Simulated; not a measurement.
# Cu2 (SMILES [Cu][Cu]) at HF/def2-SVPD

Aim: the energy change on altering one bond length of Cu2 at HF/def2-SVPD, from 2 runs. 

The results are computed with an electronic-structure code.

18 further runs of the same task are left out: 1 that didn't finish, 17 set aside as unsound or not needed.

**Experimental background.**

The values below describe the free Cu₂ molecule and are all taken from reference works. The spectroscopic constants refer to its ¹Σg⁺ ground state.

Supersonic beam spectroscopy, applied to dimers in a jet, gives a first ionisation potential of 7.894 ± 0.015 eV [2]. A second compilation lists 7.90 eV [1], the same within that uncertainty. The jet work also gives a harmonic stretching frequency of 266.1 cm⁻¹ [2]. Compiled spectroscopic data put ωe at 266.4 cm⁻¹ [6], while another value from gas-phase spectroscopy is 264.55 cm⁻¹ [3]. These three frequencies span just under 2 cm⁻¹.

Optical spectroscopy of the gas-phase dimer gives an equilibrium bond length of 2.220 Å [2]. A compiled distance of 4.19 a.u. [7] agrees with this to within 0.01 Å. Another compilation has 2.21 Å [6], slightly below the usual 2.22 Å and possibly truncated, so 2.220 Å is the better reference.

High-temperature mass spectrometry gives a dissociation energy D₀ of 2.04 eV, corrected to 0 K with partition functions [3]. Compiled bond energies of 46 kcal/mol [4] and 45 ± 2 kcal/mol [5] correspond to about 2.0 eV, and the mass-spectrometric result lies right at the upper limit of the range quoted for the latter. A well depth Dₑ calculated with fixed nuclei should be compared with D₀ only after subtracting the zero-point energy of the stretch, about 0.02 eV.

Thermochemical tables give a standard enthalpy of formation of 484.2 kJ/mol for the gaseous dimer [8]. This is measured from solid copper, so it combines the cost of vaporising two atoms with the energy regained when they bind, and is not itself a bond energy.

Sources

[1] a printed reference work, on ionic radii, ionisation potentials and electron affinities
[2] a printed reference work, on bond lengths and energies of transition metal dimers
[3] a printed reference work, on spectroscopic constants of transition-metal dimer molecules
[4] a printed reference work, on lone pairs, electronegativity and diatomic bond energies
[5] a printed reference work, on relativistic effects in heavy metal hydrides and dimers
[6] a printed reference work, on molecular orbitals and spectroscopic parameters of dimers
[7] a printed reference work, on real-space finite-difference calculations of diatomic molecules
[8] a printed reference work, on standard thermodynamic properties of inorganic substances

The runs below aren't set against these values.

### 1 The molecule

The species is Cu2 (2 atoms), meant as a singlet with charge 0. As SMILES, `[Cu][Cu]`. Geometry: the measured bond length.

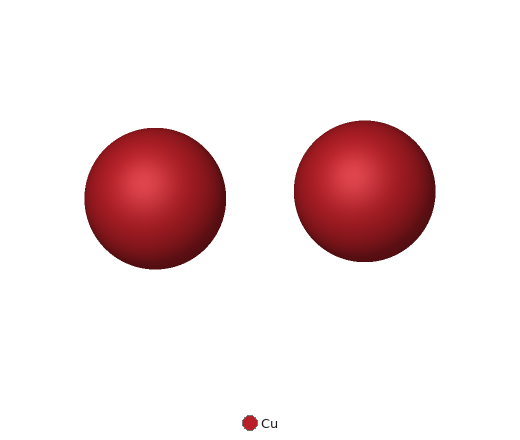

Viewed from a chosen angle; copper red.

### 2 The energy at HF/def2-SVPD

Input file input.yaml:

```yaml
crystal:
  periodic: [false, false, false]
  atoms:
    - {symbol: Cu, position_ang: [0.000000, 0.000000, 0.000000]}
    - {symbol: Cu, position_ang: [0.000000, 0.000000, 2.219700]}
basis:
  gaussian:
    orbitals: def2-SVPD
hamiltonian:
  xc: hf
accuracy: high
magnetization:
  spin_polarized: false
  initial_magnetization: 0
output: {orbitals: {seedname: orbitals}}
```

Command:

```console
$ dft run input.yaml --threads 1 --pin off --max-ram 3480MiB --events-out events.jsonl --progress --plain --runs-dir runs
```

Output:

```text
Warning: RAYON_NUM_THREADS=1 ignored (pool sized by the plan → 1); use --threads N
Functional definition: HF
  name "HF"
  exchange = exact_x
  correlation = 0
1331 factors; integrals over basis functions are off by at most 1.4e-8 eV
mean field evaluation 1: about -89175.9966 eV, gradient 6.6e1 eV
mean field evaluation 2: about -89176.1102 eV, gradient 6.7e1 eV
mean field evaluation 4: about -89182.4749 eV, gradient 2.2e0 eV
mean field evaluation 8: about -89182.5286 eV, gradient 1.4e-1 eV
mean field evaluation 16: about -89182.5289 eV, gradient 4.1e-7 eV
mean field -89182.52887747 eV, -3277.3974861579 hartree, gradient 1.6e-8 eV, S^2 0.000000; 0 other end points of the search recorded, 0 dependent functions left out
reference -89182.52887747 eV, -3277.3974861579 hartree; 29, 29 occupied and 39, 39 virtual orbitals, 1331 factors
Total energy: -89182.52887747 eV, -3277.3974861579 hartree
```

It took 1.4 s on 1 thread of Arm Neoverse V2, shared host; peak memory 0.16 GiB.

### 3 The distorted shape

Input file job.yaml:

```yaml
crystal:
  periodic: [false, false, false]
  atoms:
    - symbol: Cu
      position_ang: [0.000000, 0.000000, -1.775800]
    - symbol: Cu
      position_ang: [0.000000, 0.000000, 2.219700]
basis:
  gaussian: {orbitals: def2-SVPD}
total_charge: 0
hamiltonian: {xc: hf}
accuracy: high
output: {orbitals: {seedname: orbitals}}
```

Command:

```console
$ dft run job.yaml --threads 1 --pin off --max-ram 3480MiB --events-out events.jsonl --progress --plain --runs-dir runs
```

Output:

```text
Warning: RAYON_NUM_THREADS=1 ignored (pool sized by the plan → 1); use --threads N
Functional definition: HF
  name "HF"
  exchange = exact_x
  correlation = 0
1249 factors; integrals over basis functions are off by at most 1.2e-8 eV
mean field evaluation 1: about -89174.3006 eV, gradient 6.7e1 eV
mean field evaluation 2: about -89174.3235 eV, gradient 6.7e1 eV
mean field evaluation 4: about -89181.1656 eV, gradient 2.7e0 eV
mean field evaluation 8: about -89181.2677 eV, gradient 1.9e-1 eV
mean field evaluation 16: about -89181.2685 eV, gradient 1.3e-8 eV
mean field -89181.26850778 eV, -3277.3511684260 hartree, gradient 5.5e-8 eV, S^2 0.000000; 0 other end points of the search recorded, 0 dependent functions left out
reference -89181.26850778 eV, -3277.3511684260 hartree; 29, 29 occupied and 39, 39 virtual orbitals, 1249 factors
Total energy: -89181.26850778 eV, -3277.3511684260 hartree
```

Run time: 2.5 s. Hardware: 1 thread of Arm Neoverse V2, shared host; peak memory 0.14 GiB.

### 4 Summary of results

Level: HF/def2-SVPD.

| quantity | value |
| --- | --- |
| first shape: total energy | -3277.39749 Eh |
| first shape: HOMO energy | -6.24 eV |
| first shape: LUMO energy | 0.45 eV |
| first shape: HOMO–LUMO gap | 6.69 eV |
| distorted shape: total energy | -3277.35117 Eh |
| distorted shape: HOMO energy | -4.95 eV |
| distorted shape: LUMO energy | -0.61 eV |
| distorted shape: HOMO–LUMO gap | 4.34 eV |
| energy change with the Cu1–Cu2 bond stretched from 2.220 to 3.995 Å | 1.260 eV |

What this shows: One bond (distorted shape) is far stretched, which a spin-restricted single reference describes badly; a broken-symmetry solution may lie lower. With the Cu1–Cu2 bond stretched from 2.220 to 3.995 Å the energy rises by 1.26 eV (29 kcal/mol). The first shape isn't relaxed at this level, so the change isn't measured from a minimum. A restricted reference can't describe the breaking bond well at this length.
